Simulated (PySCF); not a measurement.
# GeF2 (SMILES [F][Ge][F]) at 6 levels

Wanted: a comparison of 6 runs (PBE0/STO-3G, UPBE0/STO-3G, wB97X-V/STO-3G, MP2/STO-3G, UMP2/STO-3G, UCCSD(T)/STO-3G) of GeF2. Input form: a Python script.

Program for the calculation: PySCF 2.14.0.

19 further runs of the same task are left out: 7 that didn't finish, 12 set aside as unsound or not needed.

**Experimental background.**

Gas-phase and matrix data for the germanium difluoride molecule, GeF₂

All values here are compiled in reference works and describe the single GeF₂ molecule, not the solid difluoride. The structure is the best established part. Microwave spectroscopy of the gas gives an equilibrium Ge–F bond length of 1.7321 Å [3] and an equilibrium F–Ge–F angle of 97.17° [3] or 97.15° [4]. Being equilibrium parameters, they can be set directly beside a computed energy minimum. The electric dipole moment of the gas-phase molecule is 2.61 D [2].

The electronic origin T₀₀ of the lowest-lying ³B₁ state, measured from the ¹A₁ ground state by electronic spectroscopy of the gas, is 30582.7 cm⁻¹ [5]. It connects the vibrational ground levels of the two states and is neither a vertical excitation energy nor a difference between potential minima.

For the molecule held in a matrix, two sets of stretching wavenumbers are compiled. One places the symmetric stretch ν₁ at 692 cm⁻¹ and the antisymmetric stretch ν₃ at 663 cm⁻¹ [6]; the other has 685 and 655 cm⁻¹ [7]. The sets differ by 7 to 8 cm⁻¹, but in both the symmetric stretch is the higher of the two. The bend ν₂ is given as 263 cm⁻¹ [7], a value that may come from gas-phase work rather than from a matrix. Anharmonicity lowers the observed stretching fundamentals by roughly 1% relative to computed harmonic wavenumbers.

The enthalpy of formation of the gas from the elements at 298 K is −574 ± 20 kJ/mol [1]. An uncertainty of that size, about 0.2 eV per molecule, allows only a coarse check on computed energies.

Sources

[1] a printed reference work, on enthalpies of formation of free radicals
[2] a printed reference work, on electric dipole moments of small molecules
[3] a printed reference work, on gas-phase molecular structures, bond lengths and angles
[4] a printed reference work, on gas-phase structures of small inorganic molecules
[5] a printed reference work, on spectroscopy of triatomic heavy carbene analogs
[6] a printed reference work, on vibrational frequencies of triatomic metal halide molecules
[7] a printed reference work, on vibrational frequencies of triatomic metal halides

This is context; the session makes no direct comparison.

## Step 1: The molecule

GeF2 has 3 atoms, charge 0, and is taken as a singlet. SMILES: `[F][Ge][F]`. The Ge1–F3 distance was set to 3.956 Å, away from the relaxed value. At this shape a bond of the SMILES string is far longer than usual.

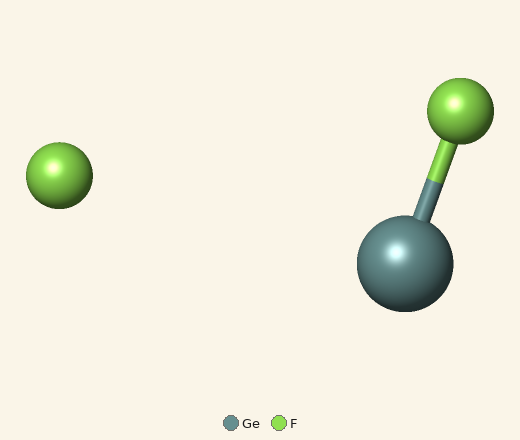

Viewed from a chosen angle; germanium teal, fluorine green.

## Step 2: The energy at PBE0/STO-3G (run 1)

Input file job.py:

```python
from pyscf import gto, dft

system = gto.M(
    atom='''
Ge   1.600300  -0.049428  -2.263803
F    2.916610  -0.060258  -1.036323
F   -1.325320   0.026670   0.397200
''',
    spin=0,
    charge=0,
    basis='sto-3g',
    verbose=4,
    max_memory=1860,
)

mf = dft.RKS(system)
mf.xc = 'pbe0'
mf.conv_tol = 1e-10
mf.grids.level = 5
mf.kernel()
if not mf.converged:
    mf = mf.newton().run(mf.mo_coeff, mf.mo_occ)

e_final = mf.e_tot
print('E(%s) = %.9f' % ('PBE0', e_final))
```

Run with:

```sh
$ OMP_NUM_THREADS=1 python job.py
```

Standard output:

```text
PySCF version 2.14.0

[INPUT] num. atoms = 3
[INPUT] num. electrons = 50
[INPUT] charge = 0
[INPUT] spin (= nelec alpha-beta = 2S) = 0
[INPUT] symmetry False subgroup None
[INPUT] Mole.unit = angstrom
[INPUT] Symbol           X                Y                Z      unit          X                Y                Z       unit  Magmom
[INPUT]  1 Ge     1.600300000000  -0.049428000000  -2.263803000000 AA    3.024128717141  -0.093405382885  -4.277967669969 Bohr   0.0
[INPUT]  2 F      2.916610000000  -0.060258000000  -1.036323000000 AA    5.511594112168  -0.113871116814  -1.958366646588 Bohr   0.0
[INPUT]  3 F     -1.325320000000   0.026670000000   0.397200000000 AA   -2.504491827409   0.050398995742   0.750599216677 Bohr   0.0

nuclear repulsion = 132.775356895692
number of shells = 14
number of NR pGTOs = 84
number of NR cGTOs = 28
basis = sto-3g
ecp = {}

[... 71 lines left out ...]
SCF not converged.
SCF energy = -2234.67016744326
[... 63 lines left out ...]
converged SCF energy = -2249.16630075552
E(PBE0) = -2249.166300756
```

Run time: 32 s. Hardware: 1 thread of Arm Neoverse V2, shared host; peak memory 0.27 GiB.

## Step 3: A single-point energy at UPBE0/STO-3G (run 2)

Input file calc.py:

```python
from pyscf import gto, dft

molecule = gto.M(
    atom='''
Ge     3.024129    -0.093405    -4.277968
F      5.511594    -0.113871    -1.958367
F     -2.504492     0.050399     0.750599
''',
    verbose=3,
    max_memory=1860,
    unit='bohr',
    basis='sto-3g',
)

mf = dft.UKS(molecule, xc='pbe0')
mf.grids.level = 5
mf.conv_tol = 1e-10
mf.kernel()
if not mf.converged:
    mf = mf.newton().run(mf.mo_coeff, mf.mo_occ)
for _ in range(3):
    mo, _, stable, _ = mf.stability(return_status=True)
    if stable:
        break
    mf.kernel(mf.make_rdm1(mo, mf.mo_occ))

energy = mf.e_tot
print('E(%s) = %.9f' % ('PBE0', energy))
```

Run with:

```sh
$ OMP_NUM_THREADS=1 python calc.py
```

Standard output:

```text
SCF not converged.
SCF energy = -2237.62101205965 after 50 cycles  <S^2> = 1.7618867  2S+1 = 2.8368199
converged SCF energy = -2249.24849018457  <S^2> = 0.99775258  2S+1 = 2.2340569
<class 'pyscf.soscf.newton_ah.SecondOrderUKS'> wavefunction is stable in the internal stability analysis
E(PBE0) = -2249.248490185
```

It took 76 s on 1 thread of Arm Neoverse V2, shared host; peak memory 0.38 GiB.

Run 3 isn't shown in full; the table further down has it.

## Step 4: A single-point energy at MP2/STO-3G (run 4)

Input file input.py:

```python
from pyscf import gto, mp

molecule = gto.M(
    atom='''
Ge     3.024129    -0.093405    -4.277968
F      5.511594    -0.113871    -1.958367
F     -2.504492     0.050399     0.750599
''',
    verbose=3,
    basis='sto-3g',
    charge=0,
    max_memory=1860,
    unit='bohr',
)

calc0 = molecule.RHF()
calc0.conv_tol = 1e-10
calc0.kernel()
if not calc0.converged:
    calc0 = calc0.newton().run(calc0.mo_coeff, calc0.mo_occ)

pt = mp.MP2(calc0, frozen=11).run()
e_tot = pt.e_tot
print('E(%s) = %.9f' % ('MP2', e_tot))
```

Run with:

```sh
$ OMP_NUM_THREADS=1 python input.py
```

Standard output:

```text
SCF not converged.
SCF energy = -2247.44658441138
converged SCF energy = -2247.45133383108
E(RMP2) = -2247.73018713799  E_corr = -0.278853306909132
E(SCS-RMP2) = -2247.77590269577  E_corr = -0.324568864698088
E(MP2) = -2247.730187138
```

Wall time 0.74 s (1 thread of Arm Neoverse V2, shared host); peak memory 0.12 GiB.

Run 5 isn't shown in full; the table further down has it.

## Step 5: The energy at UCCSD(T)/STO-3G (run 6)

Input file input.py:

```python
from pyscf import gto, cc

system = gto.Mole()
system.atom = '''
Ge     1.600300    -0.049428    -2.263803
F      2.916610    -0.060258    -1.036323
F     -1.325320     0.026670     0.397200
'''
system.basis = 'sto-3g'
system.charge = 0
system.spin = 0
system.verbose = 3
system.max_memory = 1860
system.build()

myscf = system.UHF()
myscf.conv_tol = 1e-10
myscf.kernel()
if not myscf.converged:
    myscf = myscf.newton().run(myscf.mo_coeff, myscf.mo_occ)
for _ in range(3):
    mo, _, stable, _ = myscf.stability(return_status=True)
    if stable:
        break
    myscf.kernel(myscf.make_rdm1(mo, myscf.mo_occ))

mycc = cc.CCSD(myscf, frozen=11)
mycc.kernel()
e_t = mycc.ccsd_t()
etot = mycc.e_tot + e_t
print('Final energy', etot)
```

Run with:

```sh
$ OMP_NUM_THREADS=1 python input.py
```

Standard output:

```text
WARN: HOMO 0.0351307262272952 >= LUMO 0.0353165049639762

WARN: HOMO 0.019875404143231 >= LUMO 0.0204845780689155

SCF not converged.
SCF energy = -2247.44126753644 after 50 cycles  <S^2> = 3.2281054e-07  2S+1 = 1.0000006
converged SCF energy = -2247.46833487152  <S^2> = 0.77621038  2S+1 = 2.0260408
<class 'pyscf.soscf.newton_ah.SecondOrderUHF'> wavefunction has an internal instability

WARN: Newton solver expects mo_coeff with mo_occ as initial guess but mo_occ is not found in the arguments.
      The given argument is treated as density matrix.

converged SCF energy = -2247.70092692068  <S^2> = 1.003414  2S+1 = 2.2391195
<class 'pyscf.soscf.newton_ah.SecondOrderUHF'> wavefunction is stable in the internal stability analysis
E(UCCSD) = -2247.757292931053  E_corr = -0.05636601037059935
UCCSD(T) correction = -0.00701178135258666
Final energy -2247.7643047124056
```

Wall time 2.3 s (1 thread of Arm Neoverse V2, shared host); peak memory 0.12 GiB.

## Step 6: All runs side by side

```
run            level  follow instability  nlc grid   energy (Eh)  dipole moment (D) of the reference  HOMO energy (eV)  LUMO energy (eV)  wall time
  1      PBE0/STO-3G                   –         –  -2249.166301                                3.99             -1.04              0.10       32 s
  2     UPBE0/STO-3G                 yes         –  -2249.248490                                0.15             -1.16              0.88       76 s
  3   wB97X-V/STO-3G                   –         1  -2249.299394                                4.14             -2.26              1.69      2 min
  4       MP2/STO-3G                   –         –  -2247.730187                                5.56             -1.87              2.19     0.74 s
  5      UMP2/STO-3G                 yes         –  -2247.745951                                0.82             -4.31              5.02      1.8 s
  6  UCCSD(T)/STO-3G                 yes         –  -2247.764305                                0.82             -4.31              5.02      2.3 s
```

## Step 7: Summary of results

| quantity | value |
| --- | --- |
| run 6: total energy | -2247.76430 Eh |
| run 6: dipole moment (Hartree–Fock density) | 0.82 D |
| run 6: HOMO energy (Hartree–Fock orbitals) | -4.31 eV |
| run 6: LUMO energy (Hartree–Fock orbitals) | 5.02 eV |
| run 6: HOMO–LUMO gap (Hartree–Fock orbitals) | 9.33 eV |
| run 6: correlation energy (11 core orbitals frozen) | -63.4 mEh |
| run 6: (T) correction | -7.01 mEh |
| run 6: ⟨S²⟩ of the reference determinant | 1.003 |
| run 6: T1 diagnostic | 0.020 |

**Reading.** Over runs 1, 2, 3 the dipole moment (its size) runs from 0.15 D (UPBE0/STO-3G) to 4.14 D (wB97X-V/STO-3G). Over runs 1, 2, 3 the HOMO–LUMO gap runs from 1.14 eV (PBE0/STO-3G) to 3.95 eV (wB97X-V/STO-3G). Totals of different functionals can't be ranked against each other. In runs 1, 2, 3, 4, 5, 6 the basis is minimal, so the values are rough. In runs 1, 3, 4 a closed-shell determinant meets a far-stretched bond, which it describes badly. Spin contamination of the reference: run 5 ⟨S²⟩ = 1.00, run 6 ⟨S²⟩ = 1.00, run 2 ⟨S²⟩ = 1.00. Where it is this large, the reference is a mixture of spin states, and values that rest on it are in doubt. All runs together took 3.8 min, the longest 2 min.
